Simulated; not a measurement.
# CCSD/STO-3G run of NaF (SMILES [F][Na])

Aim: the vertical singlet–triplet gap of NaF at CCSD/STO-3G, from 2 runs. 

The results are computed with an electronic-structure code.

28 further runs of the same task are left out: 4 that didn't finish, 24 set aside as unsound or not needed.

**Experimental background.**

All values here are compiled ones from reference works and refer to the gas-phase monomer, not to the rock-salt crystal, where the Na–F distance is much longer, nor to the dimer Na₂F₂, which is also present in the vapour. They serve as general benchmarks rather than fine tests.

Structural measurements give the equilibrium Na–F distance, listed as 192.6 pm [2] and as 1.93 Å [1]; the second agrees with the first after rounding.

Vibrational spectroscopy gives a harmonic stretching wavenumber of 536 cm⁻¹ for the gas-phase molecule [7]. Another compilation has 536.1 cm⁻¹ and calls it the fundamental [2], but this too is most probably the harmonic constant. The distinction matters for a calculation, because anharmonicity places the fundamental of NaF below its harmonic wavenumber by roughly 7 cm⁻¹, far more than the last digit quoted.

Electrical measurements give the dipole moment, which is large, as expected for a strongly ionic molecule. The compiled magnitudes are 8.12 D [1] and 8.16 D [6], with a further entry of 27.22 × 10⁻³⁰ C m [2], which is equivalent to the higher of the two. The difference of 0.04 D, or about half a per cent, is probably not scatter: the lower value appears to refer to the equilibrium distance and the higher to the vibrational ground state.

Thermochemical data give the enthalpy of formation of the gas from the elements as −69.2 kcal/mol at 298.15 K [8]; this is an old compiled value. For the energy needed to break the bond, the tabulated figures are 113.9 kcal/mol [4], 114.5 kcal/mol [5] and 115 kcal/mol [3]. These three span 1.1 kcal/mol, or about one per cent of the bond energy.

Sources

[1] a printed reference work, on thermodynamic properties and molecular dipole moments tables
[2] a printed reference work, on ionic bonding in gas-phase alkali halide molecules
[3] a printed reference work, on lone pairs, electronegativity and diatomic bond energies
[4] a printed reference work, on bonding in heteronuclear diatomic molecules
[5] a printed reference work, on polar covalence and bond energies of gaseous halides
[6] a printed reference work, on bond lengths and dipole moments of small molecules
[7] a printed reference work, on vibrational frequencies versus valence and coordination number
[8] a printed reference work, on thermodynamic tables of gaseous halides and elements

The runs below aren't set against these values.

## Step 1: Starting point

NaF has 2 atoms, charge 0, and is taken as a singlet. As SMILES, `[F][Na]`. The shape is that of a PBE0-D4/def2-TZVP optimisation.

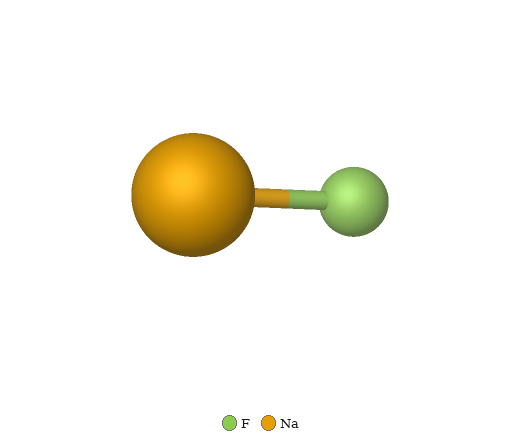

Viewed from a chosen angle; fluorine green, sodium amber.

## Step 2: The energy at CCSD/STO-3G

The input, in.yaml:

```yaml
basis:
  gaussian:
    orbitals: STO-3G
crystal:
  periodic: [false, false, false]
  atoms:
    - {symbol: F, position_ang: [-0.804100, 0.240100, -0.422400]}
    - {symbol: Na, position_ang: [0.833600, -0.300300, 0.426500]}
correlation:
  method: ccsd
  frozen_orbitals: {F: 1, Na: 1}
accuracy: high
scf:
  omitted_lower_state_checks: [cluster_reference, increment]
```

On the command line:

```console
dft run in.yaml --threads 1 --pin off --max-ram 2610MiB --events-out events.jsonl --progress --plain --runs-dir runs
```

Output (excerpt; [...] marks lines left out):

```text
Warning: RAYON_NUM_THREADS=1 ignored (pool sized by the plan → 1); use --threads N
Functional definition: HF
  name "HF"
[...]
223 factors; integrals over basis functions are off by at most 2.1e-7 eV
[...]
mean field -7015.56610949 eV, -257.8172992021 hartree, gradient 3.6e-8 eV, S^2 0.000000; 0 other end points of the search recorded, 0 dependent functions left out
2 core orbitals not correlated: weight in the atoms' cores, before any rotation towards them, 1.000 or more for the frozen orbitals, at most 0.000 for the correlated occupied ones
reference -7015.56610949 eV, -257.8172992021 hartree; 8, 8 occupied and 4, 4 virtual orbitals, 223 factors
second order -1.47704023 eV of doubles, -0.00000000 eV of singles
cycle   1  -1.47455895 eV  change    2.5e-3 eV  update   5.7e-2
[...]
cycle  19  -1.59327890 eV  change  -6.3e-10 eV  update  6.2e-10
Total energy: -7017.15938839 eV, -257.8758511217 hartree
Checks for a lower state left out: cluster_reference, increment
```

Wall time 0.16 s (1 thread of Arm Neoverse V1, shared host).

## Step 3: The triplet, same level

The input, job.yaml:

```yaml
crystal:
  periodic: [false, false, false]
  atoms:
    - symbol: F
      position_ang: [-0.804100, 0.240100, -0.422400]
    - symbol: Na
      position_ang: [0.833600, -0.300300, 0.426500]
basis:
  gaussian:
    orbitals: STO-3G
magnetization:
  spin_polarized: true
  initial_magnetization: 2
correlation:
  method: ccsd
  frozen_orbitals: {F: 1, Na: 1}
accuracy: high
scf:
  omitted_lower_state_checks: [cluster_reference, increment]
```

On the command line:

```console
dft run job.yaml --threads 1 --pin off --max-ram 2610MiB --events-out events.jsonl --progress --plain --runs-dir runs
```

Output (excerpt; [...] marks lines left out):

```text
Warning: RAYON_NUM_THREADS=1 ignored (pool sized by the plan → 1); use --threads N
[... 2 set-up lines as earlier in the session ...]
[...]
223 factors; integrals over basis functions are off by at most 2.1e-7 eV
[...]
mean field -7010.63471838 eV, -257.6360739216 hartree, gradient 1.2e-8 eV, S^2 2.000560; 8 other end points of the search recorded, 0 dependent functions left out
2 core orbitals not correlated: weight in the atoms' cores, before any rotation towards them, 1.000 or more for the frozen orbitals, at most 0.000 for the correlated occupied ones
reference -7010.63471838 eV, -257.6360739216 hartree; 9, 7 occupied and 3, 5 virtual orbitals, 223 factors
second order -1.10907965 eV of doubles, -0.00000000 eV of singles
cycle   1  -1.11384249 eV  change   -4.8e-3 eV  update   2.6e-2
[...]
cycle  17  -1.15333405 eV  change   3.5e-10 eV  update   1.1e-9
Total energy: -7011.78805243 eV, -257.6784581660 hartree
Checks for a lower state left out: cluster_reference, increment
```

Wall time 0.32 s (1 thread of Arm Neoverse V1, shared host).

## Step 4: Outcome

Level: CCSD/STO-3G, 2 core orbitals frozen.

| quantity | value |
| --- | --- |
| singlet: total energy | -257.87585 Eh |
| singlet: correlation energy (2 core orbitals frozen) | -58.6 mEh |
| singlet: T1 diagnostic | 0.015 |
| triplet: total energy | -257.67846 Eh |
| triplet: correlation energy (2 core orbitals frozen) | -42.4 mEh |
| triplet: ⟨S²⟩ of the reference determinant | 2.001 |
| triplet: T1 diagnostic | 0.005 |
| vertical energy of the triplet above the singlet | 5.371 eV |

**Reading.** At this shape the triplet lies 5.37 eV (124 kcal/mol) above the singlet. In a minimal basis such a difference can be off by several eV, whatever the method.
